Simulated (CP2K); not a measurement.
# PM3 run of MgF2 (SMILES [F][Mg][F])

What is the vertical ionisation energy of MgF2 at PM3? 

Program for the calculation: CP2K 2026.2.

6 further runs of the same task are left out: 5 that didn't finish, 1 set aside as unsound or not needed.

**What is known from experiment.**

All the values below are compiled ones from reference works, and they serve as general checks rather than fine tests.

The standard enthalpy of formation of the gas from the elements is given as −723.5 kJ/mol [1]. An older compiled value, −182.9 kcal/mol at 298.15 K [2], is about 40 kJ/mol more negative. The first is the better reference, since it lies close to the modern value of about −174 kcal/mol and the second does not.

The mean Mg–F bond energy is listed as 131.3 kcal/mol [5]. This is half the energy of separating the molecule into atoms, not the energy needed to remove the first fluorine. It is also an old figure, some 8 kcal/mol above what modern thermochemistry gives.

The Mg–F bond length is 177 pm in the isolated molecule [6], an older value from electron diffraction at high temperature. It is suited only to a check to within a few picometres, and thermal motion makes it longer than the calculated equilibrium distance.

Two sets of vibrational frequencies refer to molecules held in a matrix. One, listed for a linear molecule, has the symmetric stretch at 550, the bend at 249 and the antisymmetric stretch at 842 cm⁻¹ [3]. The other, listed for a bent molecule, has 477, 240 and 840 cm⁻¹ [4]. The bent geometry, the 477 cm⁻¹ assignment and the assignment of the bend have all been disputed, so the antisymmetric stretch is the most useful of the three for comparison. Anharmonicity and the interaction with the matrix both tend to place its observed band below the harmonic frequency calculated for the free molecule.

Sources

[1] a printed reference work, on thermodynamic data and electrode potentials of magnesium compounds
[2] a printed reference work, on thermodynamic tables of gaseous halides and elements
[3] a printed reference work, on vibrational frequencies of triatomic metal halide molecules
[4] a printed reference work, on vibrational frequencies of triatomic metal halides
[5] a printed reference work, on polar covalence and bond energies of gaseous halides
[6] a printed reference work, on bonding and geometry of period 3 fluorides

The runs below aren't set against these values.

### 1 The molecule

MgF2 has 3 atoms, charge 0, and is taken as a singlet. SMILES: `[F][Mg][F]`. Geometry: relaxed at PBE0-D4/def2-TZVP.

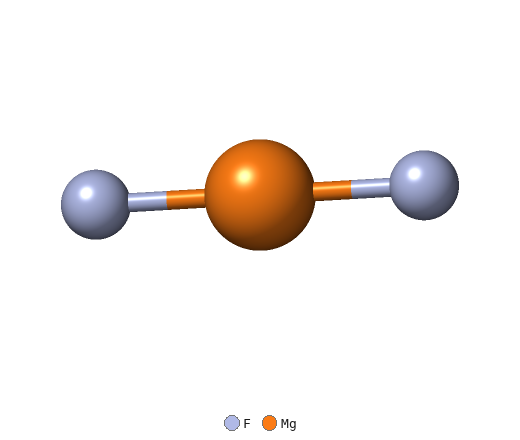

Viewed from a chosen angle; fluorine light blue, magnesium orange.

### 2 The energy at PM3

job.inp

```
&GLOBAL
 PROJECT_NAME job
 RUN_TYPE ENERGY
 PRINT_LEVEL MEDIUM
&END GLOBAL

&FORCE_EVAL
 METHOD QS
 &DFT
  CHARGE 0
  MULTIPLICITY 1
  &QS
   METHOD PM3
   EPS_DEFAULT 1.0E-10
   &SE
    &COULOMB
     CUTOFF [angstrom] 50
     RC_RANGE [angstrom] 0
    &END COULOMB
    &EXCHANGE
     CUTOFF [angstrom] 50
     RC_RANGE [angstrom] 0
    &END EXCHANGE
   &END SE
  &END QS
  &POISSON
   PERIODIC NONE
   POISSON_SOLVER ANALYTIC
  &END POISSON
  &SCF
   SCF_GUESS ATOMIC
   EPS_SCF 1.0E-06
   MAX_SCF 50
   &OT ON
    MINIMIZER DIIS
    PRECONDITIONER FULL_ALL
   &END OT
   &OUTER_SCF
    EPS_SCF 1.0E-06
    MAX_SCF 8
   &END OUTER_SCF
  &END SCF
  &PRINT
   &MOMENTS
    PERIODIC F
    REFERENCE COM
    MAX_MOMENT 1
   &END MOMENTS
   &MO_CUBES
    NLUMO 3
    NHOMO -1
    WRITE_CUBE F
   &END MO_CUBES
   &HIRSHFELD OFF
   &END HIRSHFELD
  &END PRINT
 &END DFT
 &SUBSYS
  &CELL
   ABC [angstrom] 10.8 9.5 9.4
   PERIODIC NONE
  &END CELL
  &COORD
   UNIT bohr
   F     -2.6735845     1.3885708    -1.3243201
   Mg    -0.0068030    -0.0408181    -0.0083148
   F      2.6597895    -1.4702069     1.3075015
  &END COORD
  &TOPOLOGY
   &CENTER_COORDINATES
   &END CENTER_COORDINATES
  &END TOPOLOGY
 &END SUBSYS
&END FORCE_EVAL
```

Command:

```bash
OMP_NUM_THREADS=1 cp2k.psmp -i job.inp -o job.out
```

Log, shortened:

```text
CP2K| version string:                                       CP2K version 2026.2
[...]
 GLOBAL| Method name                                                        CP2K
[...]
 GLOBAL| Run type                                                         ENERGY
[...]
                             - Atoms:                                          3
[...]
                             - Spherical basis functions:                     12
[...]
 Number of electrons:                                                         16
[...]
     1 OT DIIS     0.15E+00    0.0     0.18204087       -32.7020428178 -3.27E+01
[...]
    15 OT DIIS     0.15E+00    0.0     0.00000039       -33.3422494461 -2.04E-11
  *** SCF run converged in    15 steps ***
  Core-core repulsion energy [eV]:                            357.72404777183010
  Core Hamiltonian energy [eV]:                             -1615.05977858836809
  Two-electron integral energy [eV]:                          700.09396499377567
  Electronic energy [eV]:                                   -1265.01279609148014
  Total energy [eV]:                                         -907.28874831965004
  Atomic reference energy [eV]:                               900.74345325649040
  Heat of formation [kcal/mol]:                              -150.93810183668248
[...]
 SE_DIPOLE| Moment [Debye]         -0.00055635       0.00014680      -0.00041740
 SE_DIPOLE| Derivative [a.u.]       0.00000000       0.00000000       0.00000000
 *** WARNING in qs_scf_post_se.F:140 :: Printing of MO cube files not ***
 *** implemented for Semi-Empirical method.                           ***
 ENERGY| Total FORCE_EVAL ( QS ) energy [hartree]            -33.342249446128349
[...]
```

Wall time 0.28 s (1 thread of Arm Neoverse V2, shared host).

### 3 The doublet cation, same level

qs.inp

```
&FORCE_EVAL
 METHOD QUICKSTEP
 &DFT
  CHARGE 1
  MULTIPLICITY 2
  LSD T
  &QS
   METHOD PM3
   EPS_DEFAULT 1.0E-10
   &SE
    &COULOMB
     CUTOFF [angstrom] 50
     RC_RANGE [angstrom] 0
    &END COULOMB
    &EXCHANGE
     CUTOFF [angstrom] 50
     RC_RANGE [angstrom] 0
    &END EXCHANGE
   &END SE
  &END QS
  &POISSON
   PERIODIC NONE
   POISSON_SOLVER ANALYTIC
  &END POISSON
  &SCF
   SCF_GUESS ATOMIC
   EPS_SCF 1.0E-06
   MAX_SCF 50
   &OT ON
    MINIMIZER DIIS
    PRECONDITIONER FULL_ALL
   &END OT
   &OUTER_SCF
    EPS_SCF 1.0E-06
    MAX_SCF 8
   &END OUTER_SCF
  &END SCF
  &PRINT
   &MOMENTS
    PERIODIC F
    REFERENCE COM
    MAX_MOMENT 1
   &END MOMENTS
   &MO_CUBES
    NLUMO 3
    NHOMO -1
    WRITE_CUBE F
   &END MO_CUBES
   &HIRSHFELD OFF
   &END HIRSHFELD
  &END PRINT
 &END DFT
 &SUBSYS
  &CELL
   ABC [angstrom] 10.8 9.5 9.4
   PERIODIC NONE
  &END CELL
  &COORD
   UNIT bohr
   F     -2.6735845     1.3885708    -1.3243201
   Mg    -0.0068030    -0.0408181    -0.0083148
   F      2.6597895    -1.4702069     1.3075015
  &END COORD
  &TOPOLOGY
   &CENTER_COORDINATES
   &END CENTER_COORDINATES
  &END TOPOLOGY
 &END SUBSYS
&END FORCE_EVAL

&GLOBAL
 PROJECT_NAME qs
 RUN_TYPE ENERGY
 PRINT_LEVEL MEDIUM
&END GLOBAL
```

Command:

```bash
OMP_NUM_THREADS=1 cp2k.psmp -i qs.inp > qs.out 2>&1
```

Log, shortened:

```text
CP2K| version string:                                       CP2K version 2026.2
[...]
 GLOBAL| Method name                                                        CP2K
[...]
 GLOBAL| Run type                                                         ENERGY
[...]
                             - Atoms:                                          3
[...]
                             - Spherical basis functions:                     12
[...]
 Number of electrons:                                                          8
[...]
     1 OT DIIS     0.15E+00    0.0     0.09442895       -32.2530774614 -3.23E+01
[...]
    46 OT DIIS     0.15E+00    0.0     0.00000082       -32.8761303750 -7.92E-11
  *** SCF run converged in    46 steps ***
  Core-core repulsion energy [eV]:                            357.72404777183010
  Core Hamiltonian energy [eV]:                             -1533.53303459001108
  Two-electron integral energy [eV]:                          562.40796693376501
  Electronic energy [eV]:                                   -1252.32905112312847
  Total energy [eV]:                                         -894.60500335129836
  Atomic reference energy [eV]:                               900.74345325649040
  Heat of formation [kcal/mol]:                               141.55602886785633
[...]
 SE_DIPOLE| Moment [Debye]          4.12064346      -2.20885791       2.03327790
 SE_DIPOLE| Derivative [a.u.]       0.00000000       0.00000000       0.00000000
 *** WARNING in qs_scf_post_se.F:140 :: Printing of MO cube files not ***
 *** implemented for Semi-Empirical method.                           ***
 ENERGY| Total FORCE_EVAL ( QS ) energy [hartree]            -32.876130374962635
[...]
```

Run time: 0.68 s. Hardware: 1 thread of Arm Neoverse V2, shared host.

### 4 What came out

At PM3:

| quantity | value |
| --- | --- |
| singlet MgF2: total energy | -33.34225 Eh |
| singlet MgF2: dipole moment | 0.00 D |
| singlet MgF2: heat of formation | -150.9 kcal/mol |
| doublet cation: total energy | -32.87613 Eh |
| doublet cation: heat of formation | 141.6 kcal/mol |
| vertical ionisation energy (to the doublet cation) | 12.684 eV |

Removing an electron at fixed nuclei costs 12.68 eV (1224 kJ/mol).
